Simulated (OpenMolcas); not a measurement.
# doublet [BCl3]+: levels of theory compared

Wanted: a comparison of 3 runs (UHF/6-311+G**, UM06-2X/6-311+G**, UPBE0/6-311+G**) of doublet [BCl3]+. 

The calculation is run with OpenMolcas 26.06.

1 further run of the same task is left out (set aside as unsound or not needed).

**What is known from experiment.**

Boron trichloride is a planar, trigonal molecule (D₃h) in which three equal B–Cl σ bonds are supplemented by π donation from chlorine into the otherwise empty boron p orbital.

The bond length from gas electron diffraction is 1.742 Å [6]. An older compiled value, 1.72 ± 0.01 Å [5], is short against the modern distance of about 1.74 Å, and the diffraction value is to be preferred. Being averaged over vibration, the latter exceeds the equilibrium distance by some thousandths of an ångström, which matters at the precision quoted.

The π system and the chlorine lone pairs appear in compiled ultraviolet photoelectron data for the gas. The first ionisation, from the in-plane lone-pair orbital 1a₂′, has an adiabatic energy of 11.64 ± 0.02 eV and a vertical energy of 11.73 ± 0.01 eV [4]. For the band assigned to 1e″, the out-of-plane lone pairs, the corresponding energies are 12.19 ± 0.04 and 12.39 ± 0.02 eV [4]; this assignment is disputed, and another study gives the band to the in-plane orbital 3e′. The π-bonding orbital 1a₂″ follows at 14.22 ± 0.02 eV adiabatic and 14.42 ± 0.01 eV vertical [4]. The vertical energies are the ones to set beside a calculation that keeps the cation at the neutral geometry; the adiabatic ones call for a relaxed cation.

The strength of the bonds is reflected in the enthalpy of formation of the gas from the elements, compiled as −96.5 kcal/mol at 298 K [1, 2]. The value of −403.76 kJ/mol in another reference work [3] is the same figure in other units, so the three entries are best counted as one.

Sources

[1] a printed reference work, on thermochemical data for barium, beryllium, bismuth, boron compounds
[2] a printed reference work, on standard thermodynamic properties of inorganic and organic compounds
[3] a printed reference work, on standard thermodynamic data of inorganic and organic substances
[4] a printed reference work, on ultraviolet photoelectron ionization energies of small molecules
[5] a printed reference work, on bond lengths and angles of inorganic molecules
[6] a printed reference work, on gas-phase structures of small inorganic molecules

The runs below aren't set against these values.

**1. The molecule**

The species is [BCl3]+ (4 atoms), meant as a doublet with charge +1. SMILES of the parent species: `ClB(Cl)Cl`. The shape is that of a PBE0-D4/def2-TZVP optimisation. That shape belongs to the parent species and isn't relaxed for this state.

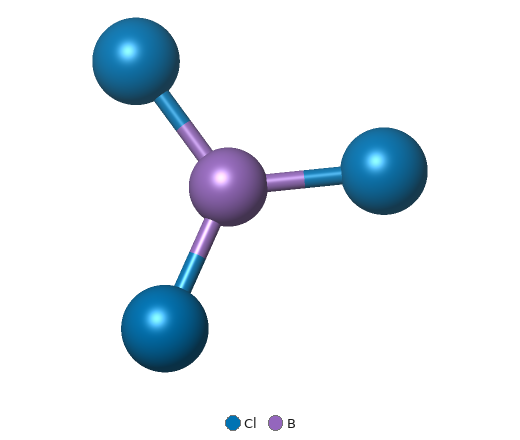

Viewed from a chosen angle; chlorine blue, boron purple.

**2. A single-point energy at UHF/6-311+G(d,p) (run 1)**

job.input

```
* BCl3 Hartree-Fock
&gateway
baslib=$CurrDir
coord
4
angstrom
Cl      -0.257920       0.516440       1.638340
B        0.000000       0.000000      -0.000010
Cl       0.942010      -1.423060      -0.324000
Cl      -0.684100       0.906610      -1.314320
basis=6-311pGss
group=NoSym
&seward
&scf
uhf
charge=1
spin=2
thresholds=1e-10 1e-07 1e-07 1e-05
prorbitals=1 2
```

The basis set 6-311+G** is read from a file made from the Basis Set Exchange's data (not shown).

Run with:

```console
$ export MOLCAS_MEM=1860
$ pymolcas job.input > job.log
```

Log:

```text
--- Start Module: gateway ---
[...]
--- Stop Module: gateway /rc=_RC_ALL_IS_WELL_ ---
--- Start Module: seward ---
[...]
      Basis functions          112
--- Stop Module: seward /rc=_RC_ALL_IS_WELL_ ---
[...]
--- Start Module: scf ---
[...]
       Convergence after  21 Iterations
[...]
::    Total SCF energy                              -1402.9058475281
[...]
      Total spin, S                                     0.5126264236
[...]
      Total electronic charge=   55.000000
      Total            charge=    1.000000
[...]
      Dipole Moment (debye):
      Origin of the operator (angstrom)=   -0.0000   -0.0000    0.0000
                   X= -5.9371E-05               Y=  7.3475E-05               Z= -3.8261E-04           Total=  3.9410E-04
      Center of Charge (angstrom)
[...]
--- Stop Module: scf /rc=_RC_ALL_IS_WELL_ ---
[...]
```

It took 16 s on 1 thread of Arm Neoverse V2, shared host; peak memory 0.67 GiB.

**3. A single-point energy at UM06-2X/6-311+G(d,p) (run 2)**

calc.input

```
* BCl3 Kohn-Sham DFT
>>> EXPORT MOLCAS_PRINT=2
&GATEWAY
BasLib=$CurrDir
Coord
4
angstrom
Cl      -0.257920       0.516440       1.638340
B        0.000000       0.000000      -0.000010
Cl       0.942010      -1.423060      -0.324000
Cl      -0.684100       0.906610      -1.314320
Basis=6-311pGss
Group=NoSym
&SEWARD
GridInput
Grid=UltraFine
End of Grid
&SCF
UHF
Charge=1
Spin=2
KSDFT=M062X
Thresholds=1e-10 1e-07 1e-07 1e-05
PrOrbitals=1 1
```

The basis set 6-311+G** is read from a file made from the Basis Set Exchange's data (not shown).

Run with:

```console
$ export MOLCAS_MEM=1860
$ pymolcas calc.input > calc.log
```

Log:

```text
--- Start Module: gateway ---
[...]
--- Stop Module: gateway /rc=_RC_ALL_IS_WELL_ ---
--- Start Module: seward ---
[...]
      Basis functions          112
--- Stop Module: seward /rc=_RC_ALL_IS_WELL_ ---
[...]
--- Start Module: scf ---
[...]
       Convergence after  17 Iterations
[...]
::    Total KS-DFT energy                           -1405.1280814729
[...]
      Total spin, S                                     0.5032478129
[...]
      Total electronic charge=   55.000000
      Total            charge=    1.000000
[...]
      Dipole Moment (debye):
      Origin of the operator (angstrom)=   -0.0000   -0.0000    0.0000
                   X=  2.8215E-05               Y=  3.4946E-06               Z=  4.0937E-04           Total=  4.1036E-04
      Center of Charge (angstrom)
[...]
--- Stop Module: scf /rc=_RC_ALL_IS_WELL_ ---
[...]
```

Run time: 50 s. Hardware: 1 thread of Arm Neoverse V2, shared host; peak memory 0.67 GiB.

**4. The energy at UPBE0/6-311+G(d,p) (run 3)**

test.inp

```
* BCl3 Kohn-Sham DFT

&GATEWAY
  BasLib=$CurrDir
  Coord
  4
  angstrom
  Cl      -0.257920       0.516440       1.638340
  B        0.000000       0.000000      -0.000010
  Cl       0.942010      -1.423060      -0.324000
  Cl      -0.684100       0.906610      -1.314320
  Basis=6-311pGss
  Group=NoSym

&SEWARD
  GridInput
  Grid=UltraFine
  End of Grid

&SCF
  UHF
  Charge=1
  Spin=2
  KSDFT=PBE0
  Thresholds=1e-10 1e-07 1e-07 1e-05
  PrOrbitals=1 2
```

The basis set 6-311+G** is read from a file made from the Basis Set Exchange's data (not shown).

Run with:

```console
$ export MOLCAS_MEM=1860
$ pymolcas test.inp > test.log
```

Log:

```text
--- Start Module: gateway ---
[...]
--- Stop Module: gateway /rc=_RC_ALL_IS_WELL_ ---
--- Start Module: seward ---
[...]
      Basis functions          112
--- Stop Module: seward /rc=_RC_ALL_IS_WELL_ ---
[...]
--- Start Module: scf ---
[...]
       Convergence after  18 Iterations
[...]
::    Total KS-DFT energy                           -1404.7065060468
[...]
      Total spin, S                                     0.5020608725
[...]
      Total electronic charge=   55.000000
      Total            charge=    1.000000
[...]
      Dipole Moment (debye):
      Origin of the operator (angstrom)=   -0.0000   -0.0000    0.0000
                   X= -1.7351E-05               Y=  4.1483E-05               Z=  6.5325E-05           Total=  7.9305E-05
      Center of Charge (angstrom)
[...]
--- Stop Module: scf /rc=_RC_ALL_IS_WELL_ ---
[...]
```

Wall time 38 s (1 thread of Arm Neoverse V2, shared host); peak memory 0.67 GiB.

**5. Overview of the runs**

| run | level | integration grid | energy (Eh) | HOMO energy (eV) | LUMO energy (eV) | ⟨S²⟩ | wall time |
| --- | --- | --- | --- | --- | --- | --- | --- |
| 1 | UHF/6-311+G** | – | -1402.905848 | -17.51 | -11.11 | 0.775 | 16 s |
| 2 | UM06-2X/6-311+G** | UltraFine | -1405.128081 | -16.85 | -13.12 | 0.757 | 50 s |
| 3 | UPBE0/6-311+G** | UltraFine | -1404.706506 | -15.87 | -13.61 | 0.754 | 38 s |

**6. Summary of results**

| quantity | value |
| --- | --- |
| run 3: total energy | -1404.70651 Eh |
| run 3: HOMO energy (highest over α and β) | -15.87 eV |
| run 3: LUMO energy (lowest over α and β) | -13.61 eV |
| run 3: ⟨S²⟩ | 0.754 |

In words: Totals of different functionals can't be ranked against each other. All runs together took 1.7 min, the longest 50 s.
